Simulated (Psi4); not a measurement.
# UCCSD/cc-pVDZ (density fitting, density fitting for correlation, qc module occ) run of SiF2 (SMILES F[Si]F)

Aim: the energy difference between two shapes of SiF2 at UCCSD/cc-pVDZ (density fitting, density fitting for correlation, qc module occ), from 2 runs. 

Program for the calculation: Psi4 1.11.

3 further runs of the same task are left out: 2 that didn't finish, 1 set aside as unsound or not needed.

**Experimental background.**

The species is the free difluorosilylene molecule, with a singlet ground state, X ¹A₁. All values are taken from reference works.

Geometry offers the most direct comparison. Microwave spectroscopy gives an equilibrium Si–F distance of 1.590 Å and an equilibrium F–Si–F angle of 100.8° [5], which correspond to the minimum of a calculated potential surface. The effective r₀ angle is 101.0° [4]. The rotational constants A₀ = 1.021, B₀ = 0.294 and C₀ = 0.228 cm⁻¹ [4] belong to the ground vibrational level, so constants computed from a static geometry differ from them by vibrational averaging.

For the gas, the symmetric stretch is given as 853 cm⁻¹ and the bend as 344 cm⁻¹ [3]. A second compilation puts the bend at 345 cm⁻¹, listed with matrix data but possibly from gas-phase work, and the symmetric and antisymmetric stretches of the matrix-isolated molecule at 851.5 and 864.6 cm⁻¹ [2]. These are observed fundamentals. Harmonic frequencies should lie above them, by roughly 10 cm⁻¹ for the stretches and less for the bend. The matrix values also contain a shift due to the host, which a calculation on the free molecule leaves out.

The electric dipole moment of the singlet is 1.23 ± 0.02 D [1].

Two excited states have r₀ structures from electronic spectroscopy. The triplet ³B₁ has a bond length of 1.586 Å and an angle of 113.1°, and the singlet ¹B₁ has 1.601 Å and 115.9° [3]. The origin T₀₀ of the triplet lies 26319.478 cm⁻¹ above the ground state [3]. It connects the lowest vibrational levels of the two states, so its counterpart is the adiabatic energy difference corrected for the change in zero-point energy, not the vertical excitation energy. The singlet A ¹B₁ is excited from the ground state at 225 nm in laser-induced fluorescence on fluorine-containing plasmas [6]. That wavelength marks a vibronic transition and is likewise no measure of the vertical energy.

The enthalpy of formation is much less settled. The values for the gas are −638 ± 6 kJ/mol at 298 K [9], −619 ± 17 kJ/mol from tensimetric work [7], −587.85 kJ/mol [8] and −582 kJ/mol from transpiration measurements [7]. The first two agree within their uncertainties. The last two are older values and carry less weight. With 56 kJ/mol between the extremes, the set can expose a gross error in a computed enthalpy but cannot rank good methods.

The first ionisation energy of 11.29 ± 0.1 eV, from retarding-potential-difference electron impact [10], is an old threshold. Later values are lower, near 10.8 eV, and it is a poor target for calculation.

Sources

[1] a printed reference work, on gas-phase electric dipole moments of inorganic molecules
[2] a printed reference work, on vibrational frequencies of triatomic metal halides
[3] a printed reference work, on spectroscopy of triatomic heavy carbene analogs
[4] a printed reference work, on rotational constants and geometry of small molecules
[5] a printed reference work, on gas-phase molecular structures of inorganic molecules
[6] a printed reference work, on laser-induced fluorescence detection of plasma species
[7] a printed reference work, on structures and heats of formation of silylenes
[8] a printed reference work, on thermochemical and exergy tables of inorganic chemicals
[9] a printed reference work, on enthalpies of formation of free radicals
[10] a printed reference work, on ionization and appearance potentials of silicon compounds

The runs below aren't set against these values.

## (1) The molecule

The species is SiF2 (3 atoms), meant as a singlet with charge 0. SMILES: `F[Si]F`. The shape is that of a PBE0-D4/def2-TZVP optimisation.

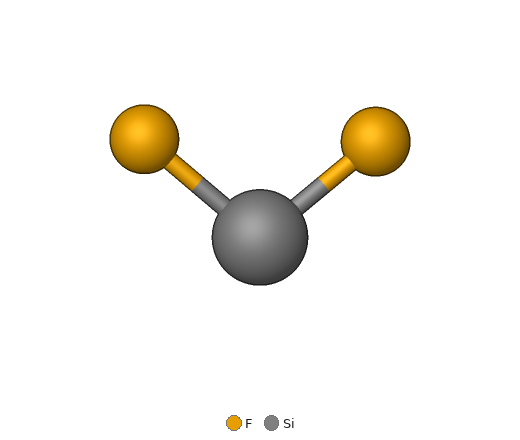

The structure, seen from a chosen angle (fluorine amber, silicon grey).

## (2) A single-point energy at UCCSD/cc-pVDZ (density fitting, density fitting for correlation, qc module occ)

Input file run_ase.py:

```python
import numpy as np
from ase.calculators.psi4 import Psi4
from ase import Atoms

atoms = Atoms(['F', 'Si', 'F'], positions=[
    [0.166300, 1.246800, 0.229400],
    [-0.594900, -0.046400, -0.330100],
    [0.428600, -1.200400, 0.100700],
])
calc = Psi4(atoms=atoms, method='ccsd', basis='cc-pVDZ', memory='1600MB', num_threads=1, charge=0, multiplicity=1, label='f2si', reference='uhf')
calc.psi4.set_options({'scf_type': 'df', 'freeze_core': True, 'cc_type': 'df', 'qc_module': 'occ'})
atoms.calc = calc

print(f'energy: {atoms.get_potential_energy():.6f} eV')
```

Launch:

```sh
$ python run_ase.py
```

f2si.dat:

```text
[...]
  Running in c1 symmetry.
[...]
  Nuclear repulsion =  100.658413605206448
[...]
  Multiplicity = 1
[...]
  Nalpha       = 16
  Nbeta        = 16
[...]
    Number of basis functions: 46
[...]
   @DF-UHF iter   1:  -487.83913596162910   -8.68681e-01   8.43241e-03 DIIS/ADIIS
[...]
   @DF-UHF iter  10:  -487.89381563604331    3.41061e-13   4.72170e-09 DIIS
[...]
   @S^2 Observed:                3.552713679E-15
[...]
    Orbital Energies [Eh]
    ---------------------
    Alpha Occupied:
       1A    -68.889917     2A    -26.304749     3A    -26.304740
       4A     -6.227860     5A     -4.330901     6A     -4.328891
       7A     -4.328274     8A     -1.617939     9A     -1.593870
      10A     -0.793030    11A     -0.715843    12A     -0.695553
      13A     -0.682654    14A     -0.651170    15A     -0.638237
      16A     -0.406056
    Alpha Virtual:
      17A      0.042314    18A      0.149346    19A      0.194218
      20A      0.393990    21A      0.443965    22A      0.516075
      23A      0.517364    24A      0.577603    25A      0.591963
[...]
  @DF-UHF Final Energy:  -487.89381563604331
   => Energetics <=
    Nuclear Repulsion Energy =            100.6584136052064480
    One-Electron Energy =                -880.0850909092412167
    Two-Electron Energy =                 291.5328616679914830
    Total Energy =                       -487.8938156360433140
  UHF NO Occupations:
  HONO-2 :   14  A 2.0000000
  HONO-1 :   15  A 2.0000000
[...]
 Multipole Moments:
 ------------------------------------------------------------------------------------
     Multipole            Electronic (a.u.)      Nuclear  (a.u.)        Total (a.u.)
 ------------------------------------------------------------------------------------
 L = 1.  Multiply by 2.5417464519 to convert [e a0] to [Debye]
 Dipole X            :          0.2391354           -0.7251565           -0.4860211
 Dipole Y            :          0.0186638           -0.0565595           -0.0378957
 Dipole Z            :          0.1326935           -0.4023771           -0.2696836
 Magnitude           :                                                    0.5571192
[...]
	DF-SCS-MP2 Total Energy (a.u.)     :  -488.33217731769633
	DF-SOS-MP2 Total Energy (a.u.)     :  -488.32495559759616
	DF-SCS(N)-MP2 Total Energy (a.u.)  :  -488.10705547178748
[...]
	DF-MP2 Total Energy (a.u.)         :  -488.34662075789663
[...]
	DF-CCSD Total Energy (a.u.)        :  -488.35969098489812
[...]
```

Standard output:

```text
energy: -13288.944070 eV
```

Wall time 7.8 s (1 thread of AMD EPYC 7R43 (Zen 3), shared host); peak memory 0.28 GiB.

## (3) The distorted shape, same level

Input file f2si.xyz:

```xyz
3
F2Si
F      0.151907     1.271769     0.274990
Si    -0.580972    -0.060780    -0.301572
F      0.436259    -1.178867     0.107598
```

Input file f2si.py:

```python
import psi4

psi4.set_memory('1600 MB')
psi4.set_num_threads(1)
psi4.set_output_file('run.log', False)

with open('f2si.xyz') as f:
    atoms = ''.join(f.readlines()[2:])
m = psi4.geometry('0 1\n' + atoms + 'symmetry c1\nno_reorient\nno_com')

psi4.set_options({
    'reference': 'uhf',
    'scf_type': 'df',
    'freeze_core': True,
    'cc_type': 'df',
    'qc_module': 'occ',
})

e_tot = psi4.energy("ccsd/cc-pVDZ")
print(f'ccsd/cc-pVDZ energy: {e_tot:.10f} Eh')
for k, v in sorted(psi4.core.scalar_variables().items()):
    print(f'{k:45s} {v:18.10f}')
```

Launch:

```sh
$ python f2si.py
```

run.log:

```text
[...]
  Running in c1 symmetry.
[...]
  Nuclear repulsion =  100.908185364081390
[...]
  Multiplicity = 1
[...]
  Nalpha       = 16
  Nbeta        = 16
[...]
    Number of basis functions: 46
[...]
   @DF-UHF iter   1:  -487.83764220815647   -8.53231e-01   8.40474e-03 ADIIS/DIIS
[...]
   @DF-UHF iter  10:  -487.89186046749410   -5.79803e-12   8.97764e-09 DIIS
[...]
   @S^2 Observed:               -1.065814104E-14
[...]
    Orbital Energies [Eh]
    ---------------------
    Alpha Occupied:
       1A    -68.888762     2A    -26.315199     3A    -26.297369
       4A     -6.227228     5A     -4.330504     6A     -4.328156
       7A     -4.327531     8A     -1.628514     9A     -1.589265
      10A     -0.796981    11A     -0.719078    12A     -0.697488
      13A     -0.689313    14A     -0.649272    15A     -0.638851
      16A     -0.404043
    Alpha Virtual:
      17A      0.043444    18A      0.151842    19A      0.193638
      20A      0.395148    21A      0.444314    22A      0.514284
      23A      0.520869    24A      0.576192    25A      0.595823
[...]
  @DF-UHF Final Energy:  -487.89186046749410
   => Energetics <=
    Nuclear Repulsion Energy =            100.9081853640813904
    One-Electron Energy =                -880.5449801606796427
    Two-Electron Energy =                 291.7449343291041259
    Total Energy =                       -487.8918604674940980
  UHF NO Occupations:
  HONO-2 :   14  A 2.0000000
  HONO-1 :   15  A 2.0000000
[...]
 Multipole Moments:
 ------------------------------------------------------------------------------------
     Multipole            Electronic (a.u.)      Nuclear  (a.u.)        Total (a.u.)
 ------------------------------------------------------------------------------------
 L = 1.  Multiply by 2.5417464519 to convert [e a0] to [Debye]
 Dipole X            :          4.9275562           -5.3670376           -0.4394814
 Dipole Y            :         -0.1206394           -0.0279717           -0.1486111
 Dipole Z            :          1.2115390           -1.4715600           -0.2600210
 Magnitude           :                                                    0.5318271
[...]
	DF-SCS-MP2 Total Energy (a.u.)     :  -488.33000908605771
	DF-SOS-MP2 Total Energy (a.u.)     :  -488.32278178115030
	DF-SCS(N)-MP2 Total Energy (a.u.)  :  -488.10504098633669
[...]
	DF-MP2 Total Energy (a.u.)         :  -488.34446369587272
[...]
	DF-CCSD Total Energy (a.u.)        :  -488.35754956774207
[...]
```

Standard output:

```text
ccsd/cc-pVDZ energy: -488.3575495677 Eh
CCSD CORRELATION ENERGY                            -0.4656891002
CCSD DOUBLES ENERGY                                -0.4656891002
CCSD SINGLES ENERGY                                 0.0000000000
CCSD TOTAL ENERGY                                -488.3575495677
CURRENT CORRELATION ENERGY                         -0.4656891002
CURRENT ENERGY                                   -488.3575495677
CURRENT REFERENCE ENERGY                         -487.8918604675
DD SOLVATION ENERGY                                 0.0000000000
HF KINETIC ENERGY                                 487.9047979603
HF POTENTIAL ENERGY                              -975.7966584278
HF TOTAL ENERGY                                  -487.8918604675
HF VIRIAL RATIO                                     1.9999734836
MP2 CORRELATION ENERGY                             -0.4526032284
MP2 DOUBLES ENERGY                                 -0.4526032284
MP2 OPPOSITE-SPIN CORRELATION ENERGY               -0.3314779336
MP2 SAME-SPIN CORRELATION ENERGY                   -0.1211252948
MP2 SINGLES ENERGY                                  0.0000000000
MP2 TOTAL ENERGY                                 -488.3444636959
NUCLEAR REPULSION ENERGY                          100.9081853641
ONE-ELECTRON ENERGY                              -880.5449801607
PCM POLARIZATION ENERGY                             0.0000000000
PE ENERGY                                           0.0000000000
SCF ITERATION ENERGY                             -487.8918604675
SCF ITERATIONS                                     10.0000000000
SCF TOTAL ENERGY                                 -487.8918604675
SCS(N)-MP2 CORRELATION ENERGY                      -0.2131805188
SCS(N)-MP2 TOTAL ENERGY                          -488.1050409863
SCS-MP2 CORRELATION ENERGY                         -0.4381486186
SCS-MP2 TOTAL ENERGY                             -488.3300090861
SOS-MP2 CORRELATION ENERGY                         -0.4309213137
SOS-MP2 TOTAL ENERGY                             -488.3227817812
TWO-ELECTRON ENERGY                               291.7449343291
```

Wall time 8.4 s (1 thread of AMD EPYC 7R43 (Zen 3), shared host); peak memory 0.25 GiB.

## (4) Results

Level: UCCSD/cc-pVDZ (density fitting, density fitting for correlation, qc module occ), 7 core orbitals frozen.

| quantity | value |
| --- | --- |
| first shape: total energy | -488.35969 Eh |
| first shape: HOMO energy (Hartree–Fock orbitals) | -11.05 eV |
| first shape: LUMO energy (Hartree–Fock orbitals) | 1.15 eV |
| first shape: HOMO–LUMO gap (Hartree–Fock orbitals) | 12.20 eV |
| first shape: correlation energy (7 core orbitals frozen) | -465.9 mEh |
| distorted shape: total energy | -488.35755 Eh |
| distorted shape: HOMO energy (Hartree–Fock orbitals) | -10.99 eV |
| distorted shape: LUMO energy (Hartree–Fock orbitals) | 1.18 eV |
| distorted shape: HOMO–LUMO gap (Hartree–Fock orbitals) | 12.18 eV |
| distorted shape: correlation energy (7 core orbitals frozen) | -465.7 mEh |
| energy change with the atoms displaced | 0.058 eV |

In words: With the atoms displaced the energy rises by 0.06 eV (1.3 kcal/mol). The first shape isn't relaxed at this level, so the change isn't measured from a minimum.
